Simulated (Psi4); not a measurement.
# doublet [BCl3]+ at 6 levels

We compute a comparison of 6 runs (U-wB97X-V/6-311+G**, UBLYP/6-311+G**, UM06-L/6-311+G**, UTPSS/6-311+G**, UTPSSh/6-311+G**, UMP3/6-311+G**) of doublet [BCl3]+. 

The results are computed with Psi4 1.11.

1 further run of the same task is left out (it didn't finish).

**What is known from experiment.**

Boron trichloride is a planar, trigonal molecule (D₃h) in which three equal B–Cl σ bonds are supplemented by π donation from chlorine into the otherwise empty boron p orbital.

The bond length from gas electron diffraction is 1.742 Å [6]. An older compiled value, 1.72 ± 0.01 Å [5], is short against the modern distance of about 1.74 Å, and the diffraction value is to be preferred. Being averaged over vibration, the latter exceeds the equilibrium distance by some thousandths of an ångström, which matters at the precision quoted.

The π system and the chlorine lone pairs appear in compiled ultraviolet photoelectron data for the gas. The first ionisation, from the in-plane lone-pair orbital 1a₂′, has an adiabatic energy of 11.64 ± 0.02 eV and a vertical energy of 11.73 ± 0.01 eV [4]. For the band assigned to 1e″, the out-of-plane lone pairs, the corresponding energies are 12.19 ± 0.04 and 12.39 ± 0.02 eV [4]; this assignment is disputed, and another study gives the band to the in-plane orbital 3e′. The π-bonding orbital 1a₂″ follows at 14.22 ± 0.02 eV adiabatic and 14.42 ± 0.01 eV vertical [4]. The vertical energies are the ones to set beside a calculation that keeps the cation at the neutral geometry; the adiabatic ones call for a relaxed cation.

The strength of the bonds is reflected in the enthalpy of formation of the gas from the elements, compiled as −96.5 kcal/mol at 298 K [1, 2]. The value of −403.76 kJ/mol in another reference work [3] is the same figure in other units, so the three entries are best counted as one.

Sources

[1] a printed reference work, on thermochemical data for barium, beryllium, bismuth, boron compounds
[2] a printed reference work, on standard thermodynamic properties of inorganic and organic compounds
[3] a printed reference work, on standard thermodynamic data of inorganic and organic substances
[4] a printed reference work, on ultraviolet photoelectron ionization energies of small molecules
[5] a printed reference work, on bond lengths and angles of inorganic molecules
[6] a printed reference work, on gas-phase structures of small inorganic molecules

The runs below aren't set against these values.

## Step 1: The system as given

[BCl3]+ has 4 atoms, charge +1, and is taken as a doublet. SMILES of the parent species: `ClB(Cl)Cl`. The coordinates come from a PBE0-D4/def2-TZVP relaxation. That shape belongs to the parent species and isn't relaxed for this state.

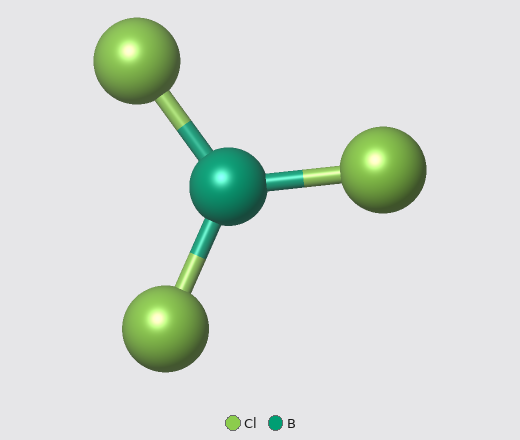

The structure, seen from a chosen angle (chlorine green, boron teal).

## Step 2: The energy at U-wB97X-V/6-311+G(d,p) (run 1)

job.in

```
memory 2200 mb

molecule {
  1 2
  Cl    -0.257920     0.516440     1.638340
  B      0.000000     0.000000    -0.000010
  Cl     0.942010    -1.423060    -0.324000
  Cl    -0.684100     0.906610    -1.314320
  symmetry c1
  no_reorient
  no_com
}

set basis 6-311+G**
set reference uks
set puream true
set e_convergence 1e-09
set d_convergence 1e-08
set scf_type pk
set dft_radial_points 99
set dft_spherical_points 590
set maxiter 100

result, w = energy('wb97x-v', return_wfn=True)
```

On the command line:

```bash
$ psi4 job.in job.out -n 1
```

job.out:

```text
[...]
  Running in c1 symmetry.
[...]
  Nuclear repulsion =  230.173161754506793
[...]
  Multiplicity = 2
[...]
  Nalpha       = 28
  Nbeta        = 27
[...]
    Number of basis functions: 112
[...]
   @UKS iter   1: -1404.94505642548847    2.94509e-01   1.92653e-03 ADIIS/DIIS
[...]
   @UKS iter  12: -1404.96448676415048   -8.18545e-12   8.30667e-09 DIIS
[...]
   @S^2 Observed:                7.561573113E-01
[...]
    Orbital Energies [Eh]
    ---------------------
    Alpha Occupied:
       1A   -101.832586     2A   -101.832577     3A   -101.832561
       4A     -9.855572     5A     -9.855560     6A     -9.855520
       7A     -7.610003     8A     -7.609994     9A     -7.609976
      10A     -7.608831    11A     -7.608823    12A     -7.608808
      13A     -7.602442    14A     -7.602434    15A     -7.602420
      16A     -7.240910    17A     -1.286620    18A     -1.234437
      19A     -1.234427    20A     -0.891087    21A     -0.816292
      22A     -0.816291    23A     -0.762516    24A     -0.715570
      25A     -0.715560    26A     -0.692103    27A     -0.692093
      28A     -0.687879
    Alpha Virtual:
[...]
  @UKS Final Energy: -1404.96448676415048
   => Energetics <=
    Nuclear Repulsion Energy =            230.1731617545067934
    One-Electron Energy =               -2383.1191408850218068
    Two-Electron Energy =                 814.4874996079234961
    DFT Exchange-Correlation Energy =     -66.7340176964444822
    Empirical Dispersion Energy =           0.0000000000000000
    VV10 Nonlocal Energy =                  0.2280104548853895
    Total Energy =                      -1404.9644867641504788
[...]
 Multipole Moments:
 ------------------------------------------------------------------------------------
     Multipole            Electronic (a.u.)      Nuclear  (a.u.)        Total (a.u.)
 ------------------------------------------------------------------------------------
 L = 1.  Multiply by 2.5417464519 to convert [e a0] to [Debye]
 Dipole X            :          0.0003632           -0.0003213            0.0000420
 Dipole Y            :          0.0002642           -0.0003213           -0.0000571
 Dipole Z            :         -0.0003608            0.0005480            0.0001872
 Magnitude           :                                                    0.0002002
[...]
```

Wall time 79 s (1 thread of Intel Xeon Platinum 8259CL at 2.50GHz (Skylake/Cascade Lake), shared host); peak memory 0.93 GiB.

## Step 3: Energy and forces at UBLYP/6-311+G(d,p) (run 2)

bcl3.in

```
memory 2200 MB

molecule mol {
  1 2
  Cl
  B 1 R2
  Cl 2 R3 1 A3
  Cl 2 R4 1 A4 3 D4

  R2 = 1.737073
  R3 = 1.737081
  A3 = 119.99953
  R4 = 1.737051
  A4 = 119.99901
  D4 = 179.99938
  symmetry c1
}

set {
  reference            uks
  puream               true
  e_convergence        1e-09
  d_convergence        1e-08
  scf_type             pk
  dft_radial_points    99
  dft_spherical_points 590
  maxiter              100
}

result, w = gradient("blyp/6-311+G**", return_wfn=True)
oeprop(w, "MAYER_INDICES", "WIBERG_LOWDIN_INDICES", "QUADRUPOLE")
```

On the command line:

```bash
$ psi4 bcl3.in bcl3.out -n 1
```

bcl3.out:

```text
[...]
  Running in c1 symmetry.
[...]
  Nuclear repulsion =  230.173186418441304
[...]
  Multiplicity = 2
[...]
  Nalpha       = 28
  Nbeta        = 27
[...]
    Number of basis functions: 112
[...]
   @UKS iter   1: -1405.12353308528304    4.45043e-01   3.72997e-03 DIIS/ADIIS
[...]
   @UKS iter  11: -1405.20029517861440   -4.61569e-11   6.56434e-09 DIIS
[...]
   @S^2 Observed:                7.514428011E-01
[...]
  @UKS Final Energy: -1405.20029517861440
   => Energetics <=
    Nuclear Repulsion Energy =            230.1731864184413041
    One-Electron Energy =               -2383.4190788744872407
    Two-Electron Energy =                 836.4859350526635353
    DFT Exchange-Correlation Energy =     -88.4403377752319528
    Empirical Dispersion Energy =           0.0000000000000000
    VV10 Nonlocal Energy =                  0.0000000000000000
    Total Energy =                      -1405.2002951786143967
[...]
  -Total Gradient:
     Atom            X                  Y                   Z
    ------   -----------------  -----------------  -----------------
       1        0.000000215003    -0.000000448410     0.006440323491
       2       -0.000000586154     0.000008046053     0.000001945850
       3        0.000000215376     0.005568776141    -0.003213762952
       4        0.000000154509    -0.005578970160    -0.003227978752
[...]
 Multipole Moments:
 ------------------------------------------------------------------------------------
     Multipole            Electronic (a.u.)      Nuclear  (a.u.)        Total (a.u.)
 ------------------------------------------------------------------------------------
 L = 1.  Multiply by 2.5417464519 to convert [e a0] to [Debye]
 Dipole X            :         -0.0000051            0.0000033           -0.0000019
 Dipole Y            :          0.0000184           -0.0000036            0.0000148
 Dipole Z            :          0.0000004           -0.0000091           -0.0000087
 Magnitude           :                                                    0.0000173
 L = 2.  Multiply by 1.3450342976 to convert [e a0^2] to [Debye ang]
 Quadrupole XX       :        -29.4131328            0.0000000          -29.4131328
 Quadrupole XY       :         -0.0014521            0.0014867            0.0000345
[...]
```

Run time: 31 s. Hardware: 1 thread of Intel Xeon Platinum 8259CL at 2.50GHz (Skylake/Cascade Lake), shared host; peak memory 0.78 GiB.

Runs 3 to 5 aren't shown in full; the table further down has their settings and results.

## Step 4: A single-point energy at UMP3/6-311+G(d,p) (run 6)

run_ase.py

```python
import numpy as np
from ase.calculators.psi4 import Psi4
from ase import Atoms

a = Atoms(['Cl', 'B', 'Cl', 'Cl'], positions=[
    [-0.257920, 0.516440, 1.638340],
    [0.000000, 0.000000, -0.000010],
    [0.942010, -1.423060, -0.324000],
    [-0.684100, 0.906610, -1.314320],
])
calc = Psi4(atoms=a, method='mp3', basis='6-311+G**', memory='2200MB', num_threads=1, charge=1, multiplicity=2, label='calc', reference='uhf')
calc.psi4.set_options({'puream': True, 'e_convergence': 1e-09, 'd_convergence': 1e-08, 'scf_type': 'pk', 'num_frozen_docc': 16, 'maxiter': 100, 'mp_type': 'conv'})
a.calc = calc

print(f'energy: {a.get_potential_energy():.6f} eV')
```

On the command line:

```bash
$ python run_ase.py
```

calc.dat:

```text
[...]
  Running in c1 symmetry.
[...]
  Nuclear repulsion =  230.173161754506793
[...]
  Multiplicity = 2
[...]
  Nalpha       = 28
  Nbeta        = 27
[...]
    Number of basis functions: 112
[...]
   @UHF iter   1: -1402.86229776612913    2.69166e-01   2.17291e-03 ADIIS/DIIS
[...]
   @UHF iter  15: -1402.90584752802397   -2.95586e-12   4.39775e-09 DIIS
[...]
   @S^2 Observed:                7.754122448E-01
[...]
    Orbital Energies [Eh]
    ---------------------
    Alpha Occupied:
       1A   -105.134783     2A   -105.134774     3A   -105.134765
       4A    -10.860003     5A    -10.859992     6A    -10.859967
       7A     -8.334157     8A     -8.334147     9A     -8.334138
      10A     -8.325369    11A     -8.325360    12A     -8.325351
      13A     -8.323220    14A     -8.323210    15A     -8.323202
      16A     -8.016361    17A     -1.446317    18A     -1.388661
      19A     -1.388648    20A     -0.954252    21A     -0.867002
      22A     -0.867000    23A     -0.799494    24A     -0.762674
      25A     -0.762673    26A     -0.739463    27A     -0.732040
      28A     -0.732030
    Alpha Virtual:
[...]
  @UHF Final Energy: -1402.90584752802397
   => Energetics <=
    Nuclear Repulsion Energy =            230.1731617545067934
    One-Electron Energy =               -2382.6984328287016979
    Two-Electron Energy =                 749.6194235461705375
    Total Energy =                      -1402.9058475280241964
  UHF NO Occupations:
  HONO-2 :   26  A 1.9945978
  HONO-1 :   27  A 1.9945966
[...]
 Multipole Moments:
 ------------------------------------------------------------------------------------
     Multipole            Electronic (a.u.)      Nuclear  (a.u.)        Total (a.u.)
 ------------------------------------------------------------------------------------
 L = 1.  Multiply by 2.5417464519 to convert [e a0] to [Debye]
 Dipole X            :         -0.0000216           -0.0000020           -0.0000236
 Dipole Y            :          0.0000313           -0.0000020            0.0000293
 Dipole Z            :         -0.0001607            0.0000100           -0.0001506
 Magnitude           :                                                    0.0001552
[...]
	SCS-MP2 Total Energy (a.u.)        : -1403.39780124839422
	SOS-MP2 Total Energy (a.u.)        : -1403.38699039944322
[...]
	SOS-PI-MP2 Total Energy (a.u.)     : -1403.42400138955236
[...]
	MP2 Total Energy (a.u.)            : -1403.41942294629644
[...]
	SCS-MP3 Total Energy (a.u.)        : -1403.40568774656731
[...]
	MP3 Total Energy (a.u.)            : -1403.45096893898881
[...]
```

The script printed:

```text
energy: -38189.846082 eV
```

It took 35 s on 1 thread of Intel Xeon Platinum 8259CL at 2.50GHz (Skylake/Cascade Lake), shared host; peak memory 1.1 GiB.

## Step 5: Overview of the runs

| run | level | task | frozen core orbitals | energy (Eh) | HOMO energy (eV) | LUMO energy (eV) | ⟨S²⟩ | wall time |
| --- | --- | --- | --- | --- | --- | --- | --- | --- |
| 1 | U-wB97X-V/6-311+G** | energy | 0 | -1404.964487 | -17.91 | -12.09 | 0.756 | 79 s |
| 2 | UBLYP/6-311+G** | gradient | 0 | -1405.200295 | -14.52 | -13.82 | 0.751 | 31 s |
| 3 | UM06-L/6-311+G** | gradient | 0 | -1405.184804 | -14.92 | -14.14 | 0.752 | 57 s |
| 4 | UTPSS/6-311+G** | energy | 0 | -1405.276320 | -14.87 | -14.02 | 0.752 | 56 s |
| 5 | UTPSSh/6-311+G** | gradient | 0 | -1405.249099 | -15.34 | -13.87 | 0.753 | 73 s |
| 6 | UMP3/6-311+G** | energy | 16 | -1403.450969 | -17.51 | -11.11 | 0.775 | 35 s |

## Step 6: Summary of results

| quantity | value |
| --- | --- |
| run 6: total energy | -1403.45097 Eh |
| run 6: HOMO energy (Hartree–Fock orbitals) (highest over α and β) | -17.51 eV |
| run 6: LUMO energy (Hartree–Fock orbitals) (lowest over α and β) | -11.11 eV |
| run 6: correlation energy (16 core orbitals frozen) | -545.1 mEh |
| run 6: ⟨S²⟩ of the reference determinant | 0.775 |

What this shows: Totals of different functionals can't be ranked against each other. All runs together took 5.5 min, the longest 79 s.
